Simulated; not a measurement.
# 64-atom supercell of rocksalt KI

What do PBEsol, HSE06 and r²SCAN give for the perfect crystal in this cell, and at what cost?

All numbers are computed with an electronic-structure code (PAW, plane waves).

**What was measured.**

A printed reference work, monograph reports, for a bulk crystal of I32K32: band gap 6.32 eV (an exciton energy, a little under the gap).

How close the calculation comes is told below.

### Step 1. The starting cell

64 atoms (32 I, 32 K); a = 14.000 Å, b = 14.000 Å, c = 14.000 Å, α = 90.00°, β = 90.00°, γ = 90.00°.

Plan of the steps: (2) PBEsol single point at the Γ point alone, on 1 × NVIDIA GB300 Max-Q with 8 threads of Arm Neoverse-V2; (3) HSE06 single point at the Γ point alone, on 1 × NVIDIA GB300 Max-Q with 8 threads of Arm Neoverse-V2; (4) r²SCAN single point at the Γ point alone, on 1 × NVIDIA GB300 Max-Q with 8 threads of Arm Neoverse-V2.

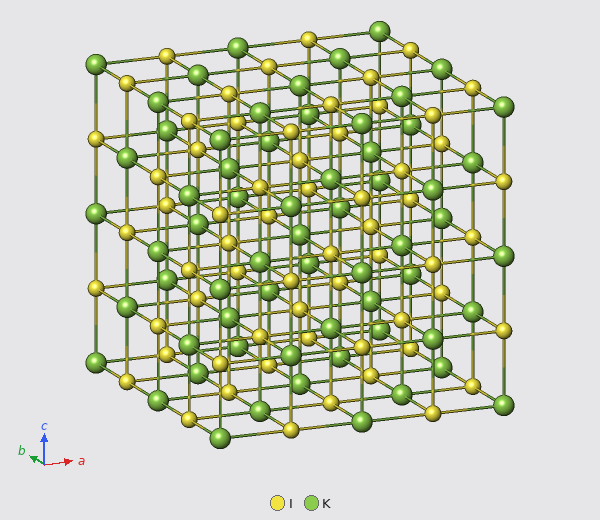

Start, viewed slightly off an axis; iodine yellow, potassium green. Atoms on faces are repeated.

### Step 2. PBEsol single point

File in.yaml:

```yaml
crystal:
  lattice:
    - [14.000000, 0.000000, 0.000000]
    - [0.000000, 14.000000, 0.000000]
    - [0.000000, 0.000000, 14.000000]
  atoms:
    - { symbol: I, position: [0.250000, 0.000000, 0.000000] }
    - { symbol: I, position: [0.250000, 0.000000, 0.500000] }
    - { symbol: I, position: [0.250000, 0.500000, 0.000000] }
    - { symbol: I, position: [0.250000, 0.500000, 0.500000] }
    - { symbol: I, position: [0.750000, 0.000000, 0.000000] }
    - { symbol: I, position: [0.750000, 0.000000, 0.500000] }
    - { symbol: I, position: [0.750000, 0.500000, 0.000000] }
    - { symbol: I, position: [0.750000, 0.500000, 0.500000] }
    - { symbol: I, position: [0.000000, 0.250000, 0.000000] }
    - { symbol: I, position: [0.000000, 0.250000, 0.500000] }
    - { symbol: I, position: [0.000000, 0.750000, 0.000000] }
    - { symbol: I, position: [0.000000, 0.750000, 0.500000] }
    - { symbol: I, position: [0.500000, 0.250000, 0.000000] }
    - { symbol: I, position: [0.500000, 0.250000, 0.500000] }
    - { symbol: I, position: [0.500000, 0.750000, 0.000000] }
    - { symbol: I, position: [0.500000, 0.750000, 0.500000] }
    - { symbol: I, position: [0.000000, 0.000000, 0.250000] }
    - { symbol: I, position: [0.000000, 0.000000, 0.750000] }
    - { symbol: I, position: [0.000000, 0.500000, 0.250000] }
    - { symbol: I, position: [0.000000, 0.500000, 0.750000] }
    - { symbol: I, position: [0.500000, 0.000000, 0.250000] }
    - { symbol: I, position: [0.500000, 0.000000, 0.750000] }
    - { symbol: I, position: [0.500000, 0.500000, 0.250000] }
    - { symbol: I, position: [0.500000, 0.500000, 0.750000] }
    - { symbol: I, position: [0.250000, 0.250000, 0.250000] }
    - { symbol: I, position: [0.250000, 0.250000, 0.750000] }
    - { symbol: I, position: [0.250000, 0.750000, 0.250000] }
    - { symbol: I, position: [0.250000, 0.750000, 0.750000] }
    - { symbol: I, position: [0.750000, 0.250000, 0.250000] }
    - { symbol: I, position: [0.750000, 0.250000, 0.750000] }
    - { symbol: I, position: [0.750000, 0.750000, 0.250000] }
    - { symbol: I, position: [0.750000, 0.750000, 0.750000] }
    - { symbol: K, position: [0.000000, 0.000000, 0.000000] }
    - { symbol: K, position: [0.000000, 0.000000, 0.500000] }
    - { symbol: K, position: [0.000000, 0.500000, 0.000000] }
    - { symbol: K, position: [0.000000, 0.500000, 0.500000] }
    - { symbol: K, position: [0.500000, 0.000000, 0.000000] }
    - { symbol: K, position: [0.500000, 0.000000, 0.500000] }
    - { symbol: K, position: [0.500000, 0.500000, 0.000000] }
    - { symbol: K, position: [0.500000, 0.500000, 0.500000] }
    - { symbol: K, position: [0.250000, 0.250000, 0.000000] }
    - { symbol: K, position: [0.250000, 0.250000, 0.500000] }
    - { symbol: K, position: [0.250000, 0.750000, 0.000000] }
    - { symbol: K, position: [0.250000, 0.750000, 0.500000] }
    - { symbol: K, position: [0.750000, 0.250000, 0.000000] }
    - { symbol: K, position: [0.750000, 0.250000, 0.500000] }
    - { symbol: K, position: [0.750000, 0.750000, 0.000000] }
    - { symbol: K, position: [0.750000, 0.750000, 0.500000] }
    - { symbol: K, position: [0.250000, 0.000000, 0.250000] }
    - { symbol: K, position: [0.250000, 0.000000, 0.750000] }
    - { symbol: K, position: [0.250000, 0.500000, 0.250000] }
    - { symbol: K, position: [0.250000, 0.500000, 0.750000] }
    - { symbol: K, position: [0.750000, 0.000000, 0.250000] }
    - { symbol: K, position: [0.750000, 0.000000, 0.750000] }
    - { symbol: K, position: [0.750000, 0.500000, 0.250000] }
    - { symbol: K, position: [0.750000, 0.500000, 0.750000] }
    - { symbol: K, position: [0.000000, 0.250000, 0.250000] }
    - { symbol: K, position: [0.000000, 0.250000, 0.750000] }
    - { symbol: K, position: [0.000000, 0.750000, 0.250000] }
    - { symbol: K, position: [0.000000, 0.750000, 0.750000] }
    - { symbol: K, position: [0.500000, 0.250000, 0.250000] }
    - { symbol: K, position: [0.500000, 0.250000, 0.750000] }
    - { symbol: K, position: [0.500000, 0.750000, 0.250000] }
    - { symbol: K, position: [0.500000, 0.750000, 0.750000] }
kpoints:
  mp_grid: { grid: [1, 1, 1] }
hamiltonian:
  xc: pbesol
scf:
  occupations: { method: fermi_dirac, width: 0.01 }
output:
  forces: true
  eigenvalues: true
  stress: true
  populations: true
  eigenstates: { kpoints: [[0, 0, 0]], e_range: [-6.0, 6.0], localisation: true }
```

Command:

```
dft run in.yaml --threads 8 --pin off --max-ram 118750MiB --runs-dir r --events-out ev --progress --plain --backend cuda --devices 0,
```

Only the run's report was kept, not its log:

```
                   item            value
            plane waves            53715
               k points                1
                  bands              500
              electrons              832
         SCF iterations                7
       free energy (eV)     -286439.8685
E at zero smearing (eV)     -286439.8685
      Fermi energy (eV)            4.341
   largest force (eV/Å)  0.000 on atom 1
         pressure (GPa)             0.10
```

Wall time 8.7 s (1 × NVIDIA GB300 Max-Q with 8 threads of Arm Neoverse-V2, shared host); peak host memory 2.6 GiB.

Spacing of the frontier levels at the Γ point alone: 3.88 eV (2.398 to 6.273 eV).

The states next to the gap (eigenstates.tsv), from the top filled level:

```
level (eV)  spin  filling  atoms sharing it  main element  its share  largest atom
     -0.22  both     2.00              18.8             I       0.92             –
     -0.22  both     2.00              20.7             I       0.92     I1 (0.10)
     -0.22  both     2.00              29.0             I       0.92             –
     -0.22  both     2.00              30.3             I       0.92             –
      0.00  both     2.00              35.9             I       0.94             –
      0.00  both     2.00              35.9             I       0.94             –
      0.00  both     2.00              35.9             I       0.94             –
      3.88  both     0.00              62.9             K       0.57             –
```

### Step 3. Single point with HSE06

Edit in.yaml of step 2 so:

```diff
@@ -73,3 +73,3 @@
 hamiltonian:
-  xc: pbesol
+  xc: hse06
 scf:
@@ -79,3 +79,2 @@
   eigenvalues: true
-  stress: true
   populations: true
```

Command:

```
dft run in.yaml --threads 8 --pin off --max-ram 118750MiB --runs-dir r --events-out ev --progress --plain --backend cuda --devices 0,
```

From the report of the run (the log itself wasn't saved):

```
                   item            value
            plane waves            53715
               k points                1
                  bands              500
              electrons              832
         SCF iterations               10
   outer exchange loops                2
       free energy (eV)     -289901.1291
E at zero smearing (eV)     -289901.1291
      Fermi energy (eV)            4.301
   largest force (eV/Å)  0.000 on atom 1
```

Wall time 1.7 min (1 × NVIDIA GB300 Max-Q with 8 threads of Arm Neoverse-V2, shared host); peak host memory 7.8 GiB.

Spacing of the frontier levels at the Γ point alone: 5.04 eV (1.775 to 6.815 eV).

The states next to the gap (eigenstates.tsv), from the top filled level:

```
level (eV)  spin  filling  atoms sharing it  main element  its share  largest atom
     -0.23  both     2.00              20.4             I       0.92             –
     -0.23  both     2.00              21.4             I       0.92             –
     -0.23  both     2.00              24.9             I       0.92             –
     -0.23  both     2.00              26.6             I       0.92             –
      0.00  both     2.00              35.9             I       0.94             –
      0.00  both     2.00              35.9             I       0.94             –
      0.00  both     2.00              35.9             I       0.94             –
      5.04  both     0.00              62.9             K       0.57             –
```

### Step 4. r²SCAN single point

Edit in.yaml of step 3 so:

```diff
@@ -73,3 +73,3 @@
 hamiltonian:
-  xc: hse06
+  xc: r2scan
 scf:
```

Command:

```
dft run in.yaml --threads 8 --pin off --max-ram 118750MiB --runs-dir r --events-out ev --progress --plain --backend cuda --devices 0,
```

The log of this run was not kept. Its report gave:

```
                   item            value
            plane waves            69791
               k points                1
                  bands              500
              electrons              832
         SCF iterations                7
       free energy (eV)     -290365.0743
E at zero smearing (eV)     -290365.0743
      Fermi energy (eV)            4.500
   largest force (eV/Å)  0.000 on atom 1
```

Wall time 11 s (1 × NVIDIA GB300 Max-Q with 8 threads of Arm Neoverse-V2, shared host); peak host memory 5.9 GiB.

At the Γ point alone the filled levels end at 2.153 eV and the empty ones begin at 6.835 eV, a spacing of 4.68 eV.

Frontier states and how far they spread:

```
level (eV)  spin  filling  atoms sharing it  main element  its share  largest atom
     -0.22  both     2.00              18.5             I       0.92             –
     -0.22  both     2.00              19.6             I       0.92             –
     -0.22  both     2.00              22.5             I       0.92             –
     -0.22  both     2.00              25.7             I       0.92             –
      0.00  both     2.00              35.9             I       0.94             –
      0.00  both     2.00              35.9             I       0.94             –
      0.00  both     2.00              35.9             I       0.94             –
      4.68  both     0.00              63.0             K       0.56             –
```

### Step 5. Outcome

| level | time | top filled to lowest empty (eV) | energy (eV/atom) | pressure (GPa) |
| --- | --- | --- | --- | --- |
| PBEsol | 8.7 s (GPU) | 3.88 | -4475.6229 | 0.10 |
| HSE06 | 1.7 min (GPU) | 5.04 | -4529.7051 | - |
| r²SCAN | 11 s (GPU) | 4.68 | -4536.9543 | - |

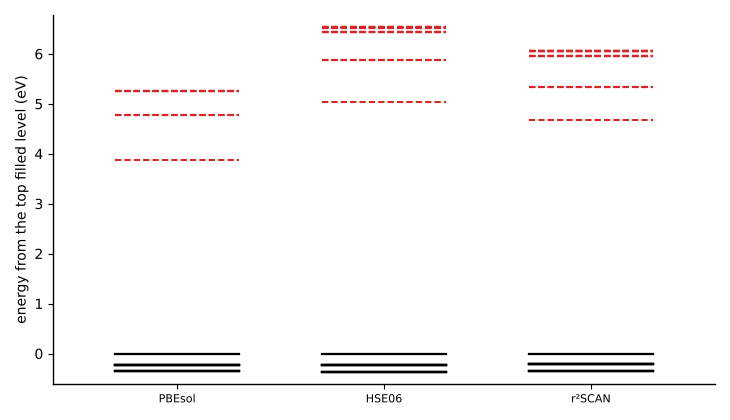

Levels near the gap by PBEsol, HSE06, r²SCAN: filled black, empty red and dashed.

At the same k points, PBEsol gives a spacing 1.16 eV smaller and r²SCAN gives a spacing 0.36 eV smaller than the 5.04 eV of HSE06. A measured gap of I32K32 is 6.32 eV (an exciton energy, a little under the gap; a printed reference work, monograph); the PBEsol 3.88 eV misses it by -38.7 %. Other levels miss it by -20 % (HSE06), -26 % (r²SCAN). The calculated gaps hold no lattice vibrations or excitons. The HSE06 single point took about 12 times as long as the PBEsol one on the same kind of device. No spin–orbit coupling is included; with elements this heavy it would shift the edges. With one k point the spacing samples only the states that fold onto it, so it can exceed the gap over the zone.
